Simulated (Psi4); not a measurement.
# C3H6 (cyclopropane) at TPSS/def2-SVPD

Aim: the energy change on altering one bond length of C3H6 (cyclopropane) at TPSS/def2-SVPD, from 2 runs. 

The results are computed with Psi4 1.11.

**What is known from experiment.**

Q: What is known of its heat of combustion and formation?
A: Reference works give a combustion enthalpy of −2091.3 kJ/mol, with carbon dioxide gas and liquid water as products [4][5]; one of them refers it to 298.15 K [5]. A third compilation gives −499.89 kcal/mol from combustion calorimetry [6], which is the same to within about 0.3 kJ/mol after conversion. A calculation with gaseous water must allow for condensation, which makes the measured reaction more exothermic by roughly 44 kJ per mole of water. The compiled standard enthalpy of formation of the gas is 53.3 kJ/mol, and its standard entropy is 237.6 J/(K mol) [1].

Q: How long is the C–H bond?
A: A compiled value is 1.089 Å [2]. Anharmonic vibration makes an averaged C–H distance longer than the equilibrium one, typically by 0.01 to 0.02 Å, so a static optimisation should give a slightly shorter bond.

Q: How readily does it lose an electron or take up a proton?
A: The compiled first ionization energy is 9.86 eV [3]. It is adiabatic, so it is to be compared with the difference between the relaxed molecule and the relaxed cation, not with a vertical transition. The gas-phase proton affinity is compiled as 179.8 kcal/mol, on an older scale and for the cyclic protonated product, not a ring-opened cation [11].

Q: What does NMR show?
A: Compiled data put the ring protons at 0.2 ppm [9], well upfield of ordinary alkane CH₂ groups. The one-bond C–H coupling is 161.0 Hz [7]. Between protons, the geminal coupling is −4.3 Hz, and the vicinal couplings are 8.97 Hz (cis) and 5.58 Hz (trans) [8]; these were probably measured in the liquid or in solution, not in the gas.

Q: How polarisable is the molecule?
A: A reference work gives a mean static polarisability of 6.3 × 10⁻⁴⁰ C² m² J⁻¹, derived from the dielectric constant [10]. It includes the vibrational (atomic) polarisation, so a purely electronic calculation leaves out part of it.

Sources

[1] a printed reference work, on standard thermodynamic data of inorganic and organic substances
[2] a printed reference work, on semiempirical molecular orbital calculations of molecular geometries
[3] a printed reference work, on ionization energies and electron affinities of organic molecules
[4] a printed reference work, on combustion and vaporisation enthalpies of simple compounds
[5] a printed reference work, on standard thermochemical data of inorganic and organic substances
[6] a printed reference work, on heats of combustion of organic compounds
[7] a printed reference work, on carbon-13 NMR shifts and coupling constants
[8] a printed reference work, on proton NMR spin systems and coupling constants
[9] a printed reference work, on proton NMR shifts, units and azeotrope tables
[10] a printed reference work, on molecular polarisabilities and hyperpolarisabilities of small molecules
[11] a printed reference work, on ion-molecule reactions and isomeric ion reactivity

The runs below aren't set against these values.

## Step 1: The structure to begin with

The species is C3H6 (9 atoms), meant as a singlet with charge 0. As SMILES, `C1CC1`. Geometry: relaxed at PBE0-D4/def2-TZVP.

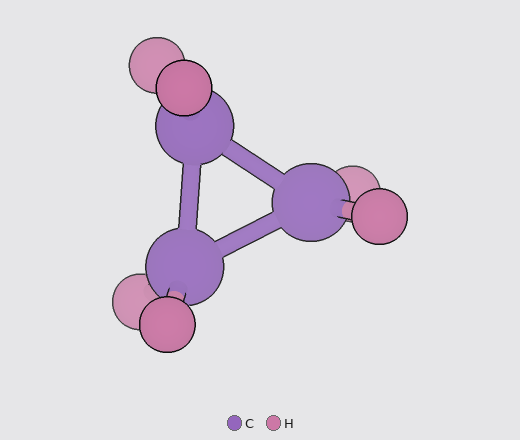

The structure, seen from a chosen angle (carbon purple, hydrogen pink).

## Step 2: Energy and gradient at TPSS/def2-SVPD

job.json

```json
{
  "schema_name": "qcschema_input",
  "schema_version": 1,
  "molecule": {
    "schema_name": "qcschema_molecule",
    "schema_version": 2,
    "symbols": ["C", "C", "C", "H", "H", "H", "H", "H", "H"],
    "geometry": [-0.97868916, 0.03647171, -1.29635212, 1.3834685, 0.88741539, 0.00736993, -0.34903242, -0.95298888, 1.27821075, -2.51976081, 1.37231911, -1.46227008, -0.79330703, -1.23663678, -2.88750152, 1.44771918, 2.80189692, 0.72735559, 3.17436194, 0.19275206, -0.69749791, 0.26456166, -2.8986509, 1.43675877, -1.4620811, -0.28988399, 2.86199022],
    "molecular_charge": 0,
    "molecular_multiplicity": 1,
    "fix_symmetry": "c1"
  },
  "driver": "gradient",
  "model": {
    "method": "tpss",
    "basis": "def2-SVPD"
  },
  "keywords": {
    "puream": true,
    "e_convergence": 1e-09,
    "d_convergence": 1e-08,
    "scf_type": "pk",
    "dft_radial_points": 99,
    "dft_spherical_points": 590,
    "scf_properties": ["MULLIKEN_CHARGES", "LOWDIN_CHARGES", "MAYER_INDICES"]
  }
}
```

Command:

```sh
psi4 --qcschema job.json -n 1 --memory 1600MB
```

stdout:

```text
[...]
  Running in c1 symmetry.
[...]
  Nuclear repulsion =   76.073909047257686
[...]
  Multiplicity = 1
[...]
  Nalpha       = 12
  Nbeta        = 12
[...]
    Number of basis functions: 108
[...]
   @RKS iter   1:  -117.44906390810280    6.66665e-02   7.78671e-03 DIIS/ADIIS
[...]
   @RKS iter   9:  -117.84279410601415   -1.27287e-10   6.67288e-10 DIIS
[...]
  @RKS Final Energy:  -117.84279410601415
   => Energetics <=
    Nuclear Repulsion Energy =             76.0739090472576862
    One-Electron Energy =                -307.2440002988603851
    Two-Electron Energy =                 131.8718207426874187
    DFT Exchange-Correlation Energy =     -18.5445235970988911
    Empirical Dispersion Energy =           0.0000000000000000
    VV10 Nonlocal Energy =                  0.0000000000000000
    Total Energy =                       -117.8427941060141535
[...]
 Multipole Moments:
 ------------------------------------------------------------------------------------
     Multipole            Electronic (a.u.)      Nuclear  (a.u.)        Total (a.u.)
 ------------------------------------------------------------------------------------
 L = 1.  Multiply by 2.5417464519 to convert [e a0] to [Debye]
 Dipole X            :          0.0000053            0.0000000            0.0000053
 Dipole Y            :         -0.0000117           -0.0000000           -0.0000117
 Dipole Z            :         -0.0001656            0.0001605           -0.0000051
 Magnitude           :                                                    0.0000138
[...]
  Mulliken Charges: (a.u.)
   Center  Symbol    Alpha    Beta     Spin     Total
       1     C     2.80163  2.80163  0.00000  0.39674
       2     C     2.80174  2.80174  0.00000  0.39653
       3     C     2.80171  2.80171  0.00000  0.39658
       4     H     0.59913  0.59913  0.00000 -0.19827
       5     H     0.59923  0.59923  0.00000 -0.19847
       6     H     0.59891  0.59891  0.00000 -0.19782
       7     H     0.59933  0.59933  0.00000 -0.19865
       8     H     0.59899  0.59899  0.00000 -0.19797
       9     H     0.59933  0.59933  0.00000 -0.19867
   Total alpha = 12.00000, Total beta = 12.00000, Total charge = -0.00000
[...]
  -Total Gradient:
     Atom            X                  Y                   Z
    ------   -----------------  -----------------  -----------------
       1        0.002735922981    -0.000118572244     0.003530472227
       2       -0.003712449741    -0.002554839023    -0.000077692223
       3        0.000984461709     0.002630983990    -0.003502129587
       4        0.005748559478    -0.004763936914     0.000955597215
       5       -0.000378655897     0.004513724843     0.006009929209
       6       -0.000611041869    -0.006983804602    -0.002535481353
       7       -0.006756687429     0.002229472495     0.002511216032
       8       -0.002066790917     0.007152564183    -0.000916328824
       9        0.004055924746    -0.002106183187    -0.005975419885
[...]
```

Wall time 52 s (1 thread of Intel Xeon 6975P-C (Granite Rapids), shared host); peak memory 0.6 GiB.

## Step 3: The distorted shape at the same level

run.py

```python
import numpy as np
from ase.calculators.psi4 import Psi4
from ase import Atoms

atoms = Atoms(['C', 'C', 'C', 'H', 'H', 'H', 'H', 'H', 'H'], positions=[
    [-0.547326, 0.221384, -0.433433],
    [0.702674, 0.671684, 0.256467],
    [-0.214126, -0.302216, 0.928967],
    [-1.362826, 0.928284, -0.521233],
    [-0.419800, -0.654400, -1.528000],
    [0.736674, 1.684784, 0.637467],
    [1.650374, 0.304084, -0.116533],
    [0.110574, -1.331816, 1.012867],
    [-0.803126, 0.048684, 1.767067],
])
calc = Psi4(atoms=atoms, method='tpss', basis='def2-SVPD', memory='1600MB', num_threads=1, charge=0, multiplicity=1, label='c3h6')
calc.psi4.set_options({'puream': True, 'e_convergence': 1e-09, 'd_convergence': 1e-08, 'scf_type': 'pk', 'dft_radial_points': 99, 'dft_spherical_points': 590})
atoms.calc = calc

forces = atoms.get_forces()
print(f'energy: {atoms.get_potential_energy():.6f} eV')
print('forces / eV A^-1')
print(np.round(forces, 5))
```

Command:

```sh
python run.py
```

c3h6.dat:

```text
[...]
  Running in c1 symmetry.
[...]
  Nuclear repulsion =   74.995001728903816
[...]
  Multiplicity = 1
[...]
  Nalpha       = 12
  Nbeta        = 12
[...]
    Number of basis functions: 108
[...]
   @RKS iter   1:  -117.38568808405959    4.59188e-02   7.96225e-03 ADIIS/DIIS
[...]
   @RKS iter  11:  -117.80800330804384   -1.03739e-12   1.93863e-09 DIIS
[...]
    Orbital Energies [Eh]
    ---------------------
    Doubly Occupied:
       1A    -10.026242     2A    -10.003200     3A    -10.003077
       4A     -0.788889     5A     -0.546261     6A     -0.529543
       7A     -0.449051     8A     -0.419331     9A     -0.329001
      10A     -0.305347    11A     -0.265212    12A     -0.261846
[...]
  @RKS Final Energy:  -117.80800330804384
   => Energetics <=
    Nuclear Repulsion Energy =             74.9950017289038158
    One-Electron Energy =                -305.0780831445149488
    Two-Electron Energy =                 130.7262925039133279
    DFT Exchange-Correlation Energy =     -18.4512143963460318
    Empirical Dispersion Energy =           0.0000000000000000
    VV10 Nonlocal Energy =                  0.0000000000000000
    Total Energy =                       -117.8080033080438369
[...]
 Multipole Moments:
 ------------------------------------------------------------------------------------
     Multipole            Electronic (a.u.)      Nuclear  (a.u.)        Total (a.u.)
 ------------------------------------------------------------------------------------
 L = 1.  Multiply by 2.5417464519 to convert [e a0] to [Debye]
 Dipole X            :          0.0002968            0.0236187            0.0239155
 Dipole Y            :          0.2195688           -0.1622023            0.0573665
 Dipole Z            :          0.3182476           -0.2025619            0.1156857
 Magnitude           :                                                    0.1313242
[...]
  -Total Gradient:
     Atom            X                  Y                   Z
    ------   -----------------  -----------------  -----------------
       1       -0.008867106893     0.053308790424     0.065091086072
       2       -0.003932531080    -0.000361285649     0.003962922392
       3        0.001405766839     0.005503840538     0.000066719028
       4        0.006419501226    -0.002000004409     0.005872482792
       5        0.009359141168    -0.055555776801    -0.067711758358
       6       -0.000375778486    -0.007752033964    -0.001778717903
       7       -0.006775576613     0.002106149111     0.001776748411
       8       -0.002377156335     0.006719333796    -0.001436643314
       9        0.005142698096    -0.001968892275    -0.005844087812
[...]
```

The script printed:

```text
energy: -3205.719055 eV
forces / eV A^-1
[[ 4.55960e-01 -2.74125e+00 -3.34712e+00]
 [ 2.02220e-01  1.85800e-02 -2.03780e-01]
 [-7.22900e-02 -2.83020e-01 -3.43000e-03]
 [-3.30100e-01  1.02840e-01 -3.01980e-01]
 [-4.81270e-01  2.85679e+00  3.48188e+00]
 [ 1.93200e-02  3.98630e-01  9.14700e-02]
 [ 3.48410e-01 -1.08300e-01 -9.13600e-02]
 [ 1.22240e-01 -3.45520e-01  7.38800e-02]
 [-2.64450e-01  1.01240e-01  3.00520e-01]]
```

Run time: 55 s. Hardware: 1 thread of Intel Xeon 6975P-C (Granite Rapids), shared host; peak memory 0.62 GiB.

## Step 4: Results

Level: TPSS/def2-SVPD.

```
                                                         quantity          value
                                        first shape: total energy  -117.84279 Eh
                                       first shape: dipole moment         0.00 D
                                         first shape: HOMO energy       -7.13 eV
                                         first shape: LUMO energy        0.62 eV
                                       first shape: HOMO–LUMO gap        7.74 eV
                            first shape: largest force on an atom     0.388 eV/Å
                                    distorted shape: total energy  -117.80800 Eh
                                   distorted shape: dipole moment         0.33 D
                                     distorted shape: HOMO energy       -7.13 eV
                                     distorted shape: LUMO energy        0.04 eV
                                   distorted shape: HOMO–LUMO gap        7.16 eV
                        distorted shape: largest force on an atom     4.529 eV/Å
energy change with the C1–H5 bond stretched from 1.083 to 1.408 Å       0.947 eV
```

**Reading.** With the C1–H5 bond stretched from 1.083 to 1.408 Å the energy rises by 0.95 eV (91.3 kJ/mol). The first shape isn't relaxed at this level, so the change isn't measured from a minimum. The largest force (first shape) is 0.39 eV/Å: the shape isn't a stationary point for this species at this level. Mulliken charges (first shape) run from -0.20 on H9 to +0.40 on C1; in a basis this large or diffuse they mean little.
